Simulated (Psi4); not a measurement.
# SiH4 (SMILES [H][Si]([H])([H])[H]): B3LYP/aug-cc-pVDZ (ints tolerance 1e-06, sweep point 3)

What is the vertical electron affinity of SiH4 at B3LYP/aug-cc-pVDZ (ints tolerance 1e-06, sweep point 3)? 

Program for the calculation: Psi4 1.11.

4 further runs of the same task are left out: 4 set aside as unsound or not needed.

**What is known from experiment.**

All values here are for the gas-phase molecule and come from reference works, so they suit general comparison rather than fine tests. The Si–H bond length is given as 1.480 ± 0.005 Å [3], with 1.479 Å [1] and 1.481 Å [2] beside it.

The vibrational fundamentals include the symmetric stretch ν₁ (a₁) at 2187.0 cm⁻¹, the antisymmetric stretch ν₃ (t₂) at 2190.6 cm⁻¹ and the bend ν₄ (t₂) at 914.2 cm⁻¹ [7]. Anharmonicity puts the observed stretches roughly 80 cm⁻¹ below harmonic frequencies, far more than the gap between the two.

The standard enthalpy of formation of the gas is 34.3 kJ/mol [4]; another compilation gives 8.2 kcal/mol at 298.15 K [6], which is the same value within rounding. Relative to a static reaction energy from solid silicon and H₂, zero-point motion raises the enthalpy by about 20 kJ/mol, and thermal terms at room temperature lower it by about 10 kJ/mol.

The first ionisation energy is 11.00 ± 0.02 eV [10]. This corresponds to the adiabatic threshold; vertical ionisation lies more than 1 eV higher, because the cation distorts strongly from the tetrahedral shape.

For the Si 2p core level, Rydberg series limits in soft X-ray absorption lie at 107.2 eV (2p₃/₂) and 107.8 eV (2p₁/₂) [9]. The difference of 0.6 eV is the spin-orbit splitting. Photoelectron spectroscopy gives a Si 2p binding energy of 107.1 eV [12], slightly below both limits.

Gas-kinetic measurements give Arrhenius activation energies for hydrogen abstraction. For attack by CF₃ they are 4.9 kcal/mol with SiH₄ and 6.0 kcal/mol with SiD₄; for CH₃ they are 6.9 and 8.2 kcal/mol [8]. Deuteration thus raises the activation energy by 1.1 and 1.3 kcal/mol, in the direction expected from the lower zero-point energy of the Si–D bond. These are fitted rate parameters, not classical barrier heights.

The remaining values are less secure. The bend ν₂ (e) is listed at 974.6 cm⁻¹ [7], a little above the usual value of about 970 cm⁻¹. Stretching frequencies of 2180 cm⁻¹ (symmetric) and 2183 cm⁻¹ (antisymmetric) [1] are old and several cm⁻¹ too low. A formation enthalpy of 30.54 kJ/mol [5] is likewise an older figure, below the now usual 34 kJ/mol. The average dipole polarizability of 5.44 × 10⁻²⁴ cm³ [11] is unusually high, the usual value being about 4.8 × 10⁻²⁴ cm³.

Sources

[1] a printed reference work, on XH stretching frequencies of simple hydrides
[2] a printed reference work, on equilibrium geometries of small hydride molecules
[3] a printed reference work, on bond lengths and angles of inorganic molecules
[4] a printed reference work, on standard thermodynamic data of inorganic substances
[5] a printed reference work, on standard thermochemical data of inorganic and organic substances
[6] a printed reference work, on standard thermochemical properties of inorganic compounds
[7] a printed reference work, on vibrational frequencies of small polyatomic molecules
[8] a printed reference work, on gas-phase hydrogen abstraction by radicals from silanes
[9] a printed reference work, on synchrotron absorption and photoionization spectroscopy of molecules
[10] a printed reference work, on ionisation energies of gas-phase atoms and small molecules
[11] a printed reference work, on average electric dipole polarizabilities of molecules
[12] a printed reference work, on core-level binding energies from photoelectron spectroscopy

This is context; the session makes no direct comparison.

**1. The structure to begin with**

SiH4 has 5 atoms, charge 0, and is taken as a singlet. SMILES: `[H][Si]([H])([H])[H]`. Geometry: relaxed at GFN2-xTB.

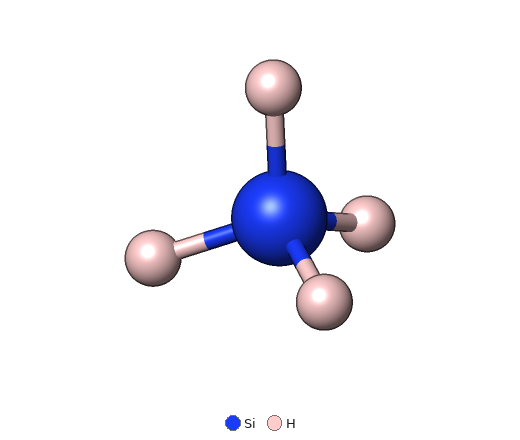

The structure, seen from a chosen angle (silicon blue, hydrogen pink).

**2. A single-point energy at B3LYP/aug-cc-pVDZ (ints tolerance 1e-06, sweep point 3)**

The input, h4si.inp:

```
memory 1.6 GB

molecule system {
  0 1
  Si     0.000060    -0.000040     0.000090
  H      0.011300    -0.019430     1.460880
  H      1.373450     0.011260    -0.497760
  H     -0.696580     1.196700    -0.465720
  H     -0.688230    -1.188490    -0.497490
  symmetry c1
}

set basis aug-cc-pVDZ
set puream true
set scf_type direct
set dft_radial_points 99
set dft_spherical_points 590
set ints_tolerance 1e-06
set maxiter 60

energy('b3lyp')
```

Started as:

```sh
$ psi4 -i h4si.inp -o h4si.out -n 1
```

h4si.out:

```text
[...]
  Running in c1 symmetry.
[...]
  Nuclear repulsion =   21.615746946501567
[...]
  Multiplicity = 1
[...]
  Nalpha       = 9
  Nbeta        = 9
[...]
    Number of basis functions: 63
[...]
   @DF-RKS iter   1:  -291.85371801385736   -3.37967e-01   3.60903e-03 ADIIS/DIIS
[...]
   @RKS iter   7:  -291.89804164991051   -2.08451e-09   1.39345e-07 DIIS
[...]
    Orbital Energies [Eh]
    ---------------------
    Doubly Occupied:
       1A    -66.135685     2A     -5.284671     3A     -3.642828
       4A     -3.642828     5A     -3.642827     6A     -0.555304
       7A     -0.356558     8A     -0.356539     9A     -0.356517
[...]
  @RKS Final Energy:  -291.89804164991051
   => Energetics <=
    Nuclear Repulsion Energy =             21.6157469465015666
    One-Electron Energy =                -446.2030520248304697
    Two-Electron Energy =                 150.7498109703200271
    DFT Exchange-Correlation Energy =     -18.0605475419016379
    Empirical Dispersion Energy =           0.0000000000000000
    VV10 Nonlocal Energy =                  0.0000000000000000
    Total Energy =                       -291.8980416499105104
[...]
 Multipole Moments:
 ------------------------------------------------------------------------------------
     Multipole            Electronic (a.u.)      Nuclear  (a.u.)        Total (a.u.)
 ------------------------------------------------------------------------------------
 L = 1.  Multiply by 2.5417464519 to convert [e a0] to [Debye]
 Dipole X            :          0.0003609           -0.0002456            0.0001153
 Dipole Y            :         -0.0002662            0.0001637           -0.0001025
 Dipole Z            :          0.0005342           -0.0003684            0.0001658
 Magnitude           :                                                    0.0002265
[...]
```

It took 5.4 s on 1 thread of Intel Xeon 6975P-C (Granite Rapids), shared host; peak memory 0.81 GiB.

**3. The doublet anion, same level**

The input, input.in:

```
memory 1.6 GB

molecule molecule1 {
  -1 2
  Si     0.000060    -0.000040     0.000090
  H      0.011300    -0.019430     1.460880
  H      1.373450     0.011260    -0.497760
  H     -0.696580     1.196700    -0.465720
  H     -0.688230    -1.188490    -0.497490
  units angstrom
  symmetry c1
}

set globals {
  reference uks
  puream true
  scf_type direct
  dft_radial_points 99
  dft_spherical_points 590
  ints_tolerance 1e-06
  maxiter 100
}

e_tot, wfn = energy('b3lyp/aug-cc-pVDZ', return_wfn=True)
```

Started as:

```sh
$ psi4 -n 1 input.in input.out
```

input.out:

```text
[...]
  Running in c1 symmetry.
[...]
  Nuclear repulsion =   21.615746946501567
[...]
  Multiplicity = 2
[...]
  Nalpha       = 10
  Nbeta        = 9
[...]
    Number of basis functions: 63
[...]
   @DF-UKS iter   1:  -291.65115958995364   -1.35408e-01   5.87800e-03 DIIS/ADIIS
[...]
   @UKS iter  13:  -291.87505456052236   -9.29369e-08   6.05996e-07 DIIS
[...]
   @S^2 Observed:                7.500638835E-01
[...]
    Orbital Energies [Eh]
    ---------------------
    Alpha Occupied:
       1A    -65.993308     2A     -5.143281     3A     -3.501224
       4A     -3.501224     5A     -3.501224     6A     -0.418067
       7A     -0.219447     8A     -0.219430     9A     -0.219409
      10A      0.058140
    Alpha Virtual:
      11A      0.105505    12A      0.105506    13A      0.105507
      14A      0.127470    15A      0.127473    16A      0.127477
      17A      0.197616    18A      0.204307    19A      0.204316
      20A      0.204335    21A      0.229211    22A      0.229215
      23A      0.297995    24A      0.374965    25A      0.374978
[...]
  @UKS Final Energy:  -291.87505456052236
   => Energetics <=
    Nuclear Repulsion Energy =             21.6157469465015666
    One-Electron Energy =                -448.6895798838370979
    Two-Electron Energy =                 153.3232262663230188
    DFT Exchange-Correlation Energy =     -18.1244478895099093
    Empirical Dispersion Energy =           0.0000000000000000
    VV10 Nonlocal Energy =                  0.0000000000000000
    Total Energy =                       -291.8750545605224147
[...]
 Multipole Moments:
 ------------------------------------------------------------------------------------
     Multipole            Electronic (a.u.)      Nuclear  (a.u.)        Total (a.u.)
 ------------------------------------------------------------------------------------
 L = 1.  Multiply by 2.5417464519 to convert [e a0] to [Debye]
 Dipole X            :          0.0001209           -0.0002456           -0.0001247
 Dipole Y            :          0.0000590            0.0001637            0.0002227
 Dipole Z            :          0.0001646           -0.0003684           -0.0002038
 Magnitude           :                                                    0.0003266
[...]
```

Run time: 12 s. Hardware: 1 thread of Intel Xeon 6975P-C (Granite Rapids), shared host; peak memory 0.82 GiB.

**4. What came out**

At B3LYP/aug-cc-pVDZ (ints tolerance 1e-06, sweep point 3):

| quantity | value |
| --- | --- |
| singlet SiH4: total energy | -291.89804 Eh |
| singlet SiH4: dipole moment | 0.00 D |
| singlet SiH4: HOMO energy | -9.70 eV |
| singlet SiH4: LUMO energy | -0.20 eV |
| singlet SiH4: HOMO–LUMO gap | 9.50 eV |
| doublet anion: total energy | -291.87505 Eh |
| doublet anion: HOMO energy (highest over α and β) | 1.58 eV |
| doublet anion: LUMO energy (lowest over α and β) | 2.46 eV |
| doublet anion: ⟨S²⟩ | 0.750 |
| vertical electron affinity (to the doublet anion) | -0.626 eV |

In words: The anion lies 0.63 eV (60.4 kJ/mol) above the neutral: the electron isn't bound at this level, and such a value depends on the basis. The HOMO (doublet anion) lies at positive energy, 1.58 eV; only total energies tell whether the electron is bound.
